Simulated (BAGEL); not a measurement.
# NEVPT2(14,8)/aug-cc-pVTZ (density fitting with cc-pvqz-jkfit) run of Cl2 (chlorine)

Aim: the energy change on altering one bond length of Cl2 (chlorine) at NEVPT2(14,8)/aug-cc-pVTZ (density fitting with cc-pvqz-jkfit), from 2 runs. 

Program for the calculation: BAGEL 1.2.2.

8 further runs of the same task are left out: 8 set aside as unsound or not needed.

**Experimental background.**

Molecular chlorine, $\mathrm{Cl_2}$: measured properties

Chlorine is a diatomic gas under ordinary conditions. The values below are compiled ones from reference works and describe the gaseous molecule.

Spectroscopy gives an equilibrium bond length of $0.1989\ \mathrm{nm}$ [7]. Another compilation has $1.99\ \text{Å}$ [2], and an old value from band spectra is $1.98\ \text{Å}$ [8]. The harmonic constant of the stretching vibration is listed as $559.7\ \mathrm{cm^{-1}}$ [2]. An older spectroscopic value of $564.9\ \mathrm{cm^{-1}}$ [7] is doubtful, since it lies above the usual harmonic constant of about $560\ \mathrm{cm^{-1}}$, and the observed fundamental is lower still.

The spectroscopic dissociation energy $D_0$ is $2.481\ \mathrm{eV}$ [7]. The bond dissociation energy at $298\ \mathrm{K}$, from thermochemical data, is $58.2\ \mathrm{kcal/mol}$ [5], or about $2.5\ \mathrm{eV}$; the same figure is also tabulated simply as the bond energy [6]. The value at $298\ \mathrm{K}$ is expected to exceed $D_0$ by about $0.04\ \mathrm{eV}$, because it includes the thermal enthalpy of the atoms and the molecule. A static calculation without spin-orbit coupling should give a well deeper than $D_0$ by roughly $0.1\ \mathrm{eV}$, about one third of it from zero-point energy and the rest from the spin-orbit lowering of the two free atoms.

The first ionization energy is given as $11.48 \pm 0.01\ \mathrm{eV}$ [1] and as $11.50\ \mathrm{eV}$ [2]. For the electron affinity there are two older values, $2.44\ \mathrm{eV}$ [13] and $2.5\ \mathrm{eV}$ [12]. Both are close to the accepted adiabatic affinity of about $2.4\ \mathrm{eV}$; the vertical affinity is much smaller, as the bond lengthens considerably in the anion.

The mean polarizability volume is $4.50\ \text{Å}^3$ from molar refraction [11]. Other compiled values are $4.6 \times 10^{-30}\ \mathrm{m^3}$ [10] and an older $46.1 \times 10^{-25}\ \mathrm{cm^3}$ [9], which agree with each other at about $4.6\ \text{Å}^3$.

The molar heat capacity of the gas at constant pressure is $34.13\ \mathrm{J\,K^{-1}\,mol^{-1}}$ at $288.15\ \mathrm{K}$ and $1\ \mathrm{atm}$ [4]. At constant volume it is $6.01\ \mathrm{cal\,K^{-1}\,mol^{-1}}$ at room temperature [3], slightly below the usual value of roughly $6.1$ in the same unit.

Sources

[1] a printed reference work, on ionization potentials of molecular species
[2] a printed reference work, on atomic polarizabilities and spectroscopic constants of diatomic molecules
[3] a printed reference work, on kinetic theory and specific heats of gases
[4] a printed reference work, on heat capacities of gases and energy equipartition
[5] a printed reference work, on bond dissociation energies of gaseous molecules
[6] a printed reference work, on lone pairs, electronegativity and diatomic bond energies
[7] a printed reference work, on molecular spectroscopy data for small molecules
[8] a printed reference work, on interatomic potentials and constants of diatomic molecules
[9] a printed reference work, on high-pressure gas chromatography with supercritical mobile phases
[10] a printed reference work, on induced dipole interactions and molecular polarizabilities
[11] a printed reference work, on dipole moments and polarizabilities of small molecules
[12] a printed reference work, on ionization and excitation processes in gas plasmas
[13] a printed reference work, on molecular dipole moments, polarizabilities and electron affinities

The runs below aren't set against these values.

### 1 The structure to begin with

Cl2 has 2 atoms, charge 0, and is taken as a singlet. As SMILES, `ClCl`. The shape is that of a PBE0-D4/def2-TZVP optimisation.

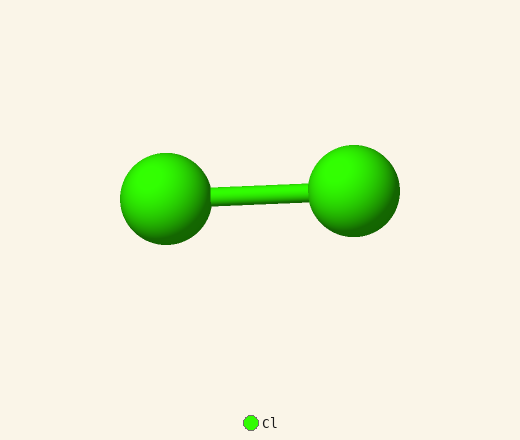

The structure, seen from a chosen angle (chlorine green).

### 2 A single-point energy at NEVPT2(14,8)/aug-cc-pVTZ (density fitting with cc-pvqz-jkfit)

Contents of job.json:

```json
{ "bagel": [

{
  "title": "molecule",
  "basis": "aug-cc-pvtz.json",
  "df_basis": "cc-pvqz-jkfit",
  "angstrom": "true",
  "geometry": [
    { "atom": "Cl", "xyz": [    0.845690,   -0.281600,    0.433600 ] },
    { "atom": "Cl", "xyz": [   -0.845690,    0.281600,   -0.433600 ] }
  ]
},
{
  "title": "hf"
},
{
  "title": "casscf",
  "nstate": 1,
  "nact": 8,
  "nclosed": 10,
  "nspin": 0,
  "maxiter": 200,
  "natocc": "true"
},
{
  "title": "nevpt2",
  "nstate": 1,
  "nact": 8,
  "nclosed": 10,
  "nspin": 0,
  "maxiter": 200,
  "natocc": "true",
  "ncore": 10
},
{
  "title": "print",
  "file": "orbitals.molden",
  "orbitals": "true"
}

]}
```

The basis set aug-cc-pVTZ is read from a file made from the Basis Set Exchange's data (not shown).

The run is started by

```
$ BAGEL_NUM_THREADS=1 BAGEL job.json > job.out
```

What it wrote:

```text
* using 1 threads per process

  ===============================================================
  ===============================================================

  *** Geometry ***

  { "atom" : "Cl", "xyz" : [      1.598122,     -0.532147,      0.819385 ] },
  { "atom" : "Cl", "xyz" : [     -1.598122,      0.532147,     -0.819385 ] },

  Number of auxiliary basis functions:      296

  Since a DF basis is specified, we compute 2- and 3-index integrals:
    o Being stored without compression. Storage requirement is 0.024 GB

  Number of basis functions:      100
  Number of electrons      :       34

    * METHOD: MOLECULE                             0.10

  *** RHF ***

  === Nuclear Repulsion ===
    77.1441325765

      * DIIS with orbital gradients will be used.

[... 6 lines left out ...]
    * SCF iteration converged.
[... 1 line left out ...]
    * Permanent dipole moment:
[... 22 lines left out ...]
    * Second-order optimization converged. *

     guess   0:   closed 1111111.             open ........

  === FCI iteration ===

      0  0      -918.99959045     2.06e-02      0.00
      1  0      -919.02258980     3.49e-03      0.00
      2  0      -919.02334033     6.63e-04      0.00
[... 4 lines of this table left out ...]
      7  0 *    -919.02336966     1.77e-14      0.00

     * ci vector, state   0, <S^2> = 0.0000
       2222222.     0.9882911986
       222222.2    -0.1441999421

    * METHOD: CASSCF                               2.74

    * freezing 10 orbitals

  === DF-NEVPT2 calculation ===

    * 3-index integral transformation done
    * assembly done

      NEVPT2 correlation energy:   -0.3239730580      0.08

          (+0)      0.0000000000
          (+0)'     0.0000000000
          (+1)      0.0000000000
          (+1)'     0.0000000000
          (+2)      0.0000000000
          (-1)      0.0000000000
          (-1)'    -0.0661033111
          (-2)     -0.2578697468

      NEVPT2 total energy:       -919.3473427136

    * METHOD: NEVPT2                               6.41

    * METHOD: PRINT                                0.02

  ===============================================================
```

Wall time 10 s (1 thread of Arm Neoverse V2, shared host); peak memory 0.47 GiB.

### 3 The distorted shape at the same level

Contents of input.json:

```json
{ "bagel" : [

{
  "title" : "molecule",
  "basis" : "aug-cc-pvtz.json",
  "df_basis" : "cc-pvqz-jkfit",
  "angstrom" : "true",
  "geometry" : [
    { "atom" : "Cl", "xyz" : [    1.099410,   -0.366084,    0.563687 ] },
    { "atom" : "Cl", "xyz" : [   -0.845690,    0.281600,   -0.433600 ] }
  ]
},
{
  "title" : "hf",
  "charge" : 0
},
{
  "title" : "nevpt2",
  "nstate" : 1,
  "nact" : 8,
  "nclosed" : 10,
  "charge" : 0,
  "maxiter" : 200,
  "natocc" : "true",
  "ncore" : 10
},
{
  "title" : "print",
  "file" : "orbitals.molden",
  "orbitals" : "true"
}

]}
```

The basis set aug-cc-pVTZ is read from a file made from the Basis Set Exchange's data (not shown).

The run is started by

```
$ BAGEL_NUM_THREADS=1 BAGEL input.json > input.out
```

What it wrote:

```text
* using 1 threads per process

  ===============================================================
  ===============================================================

  *** Geometry ***

  { "atom" : "Cl", "xyz" : [      2.077584,     -0.691798,      1.065214 ] },
  { "atom" : "Cl", "xyz" : [     -1.598122,      0.532147,     -0.819385 ] },

  Number of auxiliary basis functions:      296

  Since a DF basis is specified, we compute 2- and 3-index integrals:
    o Being stored without compression. Storage requirement is 0.024 GB

  Number of basis functions:      100
  Number of electrons      :       34

    * METHOD: MOLECULE                             0.09

  *** RHF ***

  === Nuclear Repulsion ===
    67.0814045160

      * DIIS with orbital gradients will be used.

  === RHF iteration (aug-cc-pvtz.json) ===
      0       -918.96121334          0.00476032           0.04
      1       -918.97315852          0.00137002           0.03
      2       -918.97422780          0.00055021           0.04
[... 6 lines of this table left out ...]
      9       -918.97437466          0.00000000           0.04
    * SCF iteration converged.

    * Permanent dipole moment:
           (   -0.000000,     0.000000,    -0.000000) a.u.

    * METHOD: HF                                   0.47

    * freezing 10 orbitals
  ---------------------------
      CASSCF calculation
  ---------------------------

    * nstate   :      1
    * nclosed  :     10
    * nact     :      8
    * nvirt    :     82
  === CASSCF iteration (aug-cc-pvtz.json) ===

    * Using the second-order algorithm

      0  0      -919.00065534     2.37e-03      0.03

      1  0      -919.01357615     3.73e-04      0.28
[... 13 lines of this table left out ...]
      8  0      -919.01364032     4.66e-09      0.21

    * Second-order optimization converged. *

     guess   0:   closed 1111111.             open ........

  === FCI iteration ===

      0  0      -918.97292750     2.20e-02      0.00
      1  0      -919.01170382     4.86e-03      0.00
      2  0      -919.01355903     9.94e-04      0.00
[... 4 lines of this table left out ...]
      7  0 *    -919.01364032     2.55e-12      0.00

     * ci vector, state   0, <S^2> = -0.0000
       2222222.    -0.9694191784
       222222.2     0.2397189709

  === DF-NEVPT2 calculation ===

    * 3-index integral transformation done
    * assembly done

      NEVPT2 correlation energy:   -0.3172520089      0.08

          (+0)      0.0000000000
          (+0)'     0.0000000000
          (+1)      0.0000000000
          (+1)'     0.0000000000
          (+2)      0.0000000000
          (-1)      0.0000000000
          (-1)'    -0.0643065985
          (-2)     -0.2529454104

      NEVPT2 total energy:       -919.3308923269

    * METHOD: NEVPT2                               9.24

    * METHOD: PRINT                                0.02

  ===============================================================
```

Wall time 10 s (1 thread of Arm Neoverse V2, shared host); peak memory 0.46 GiB.

### 4 Outcome

Level: NEVPT2(14,8)/aug-cc-pVTZ (density fitting with cc-pvqz-jkfit), 10 core orbitals frozen.

| quantity | value |
| --- | --- |
| first shape: total energy | -919.34734 Eh |
| distorted shape: total energy | -919.33089 Eh |
| energy change with the Cl1–Cl2 bond stretched from 1.982 to 2.280 Å | 0.448 eV |

In words: With the Cl1–Cl2 bond stretched from 1.982 to 2.280 Å the energy rises by 0.45 eV (10.3 kcal/mol). The first shape isn't relaxed at this level, so the change isn't measured from a minimum.
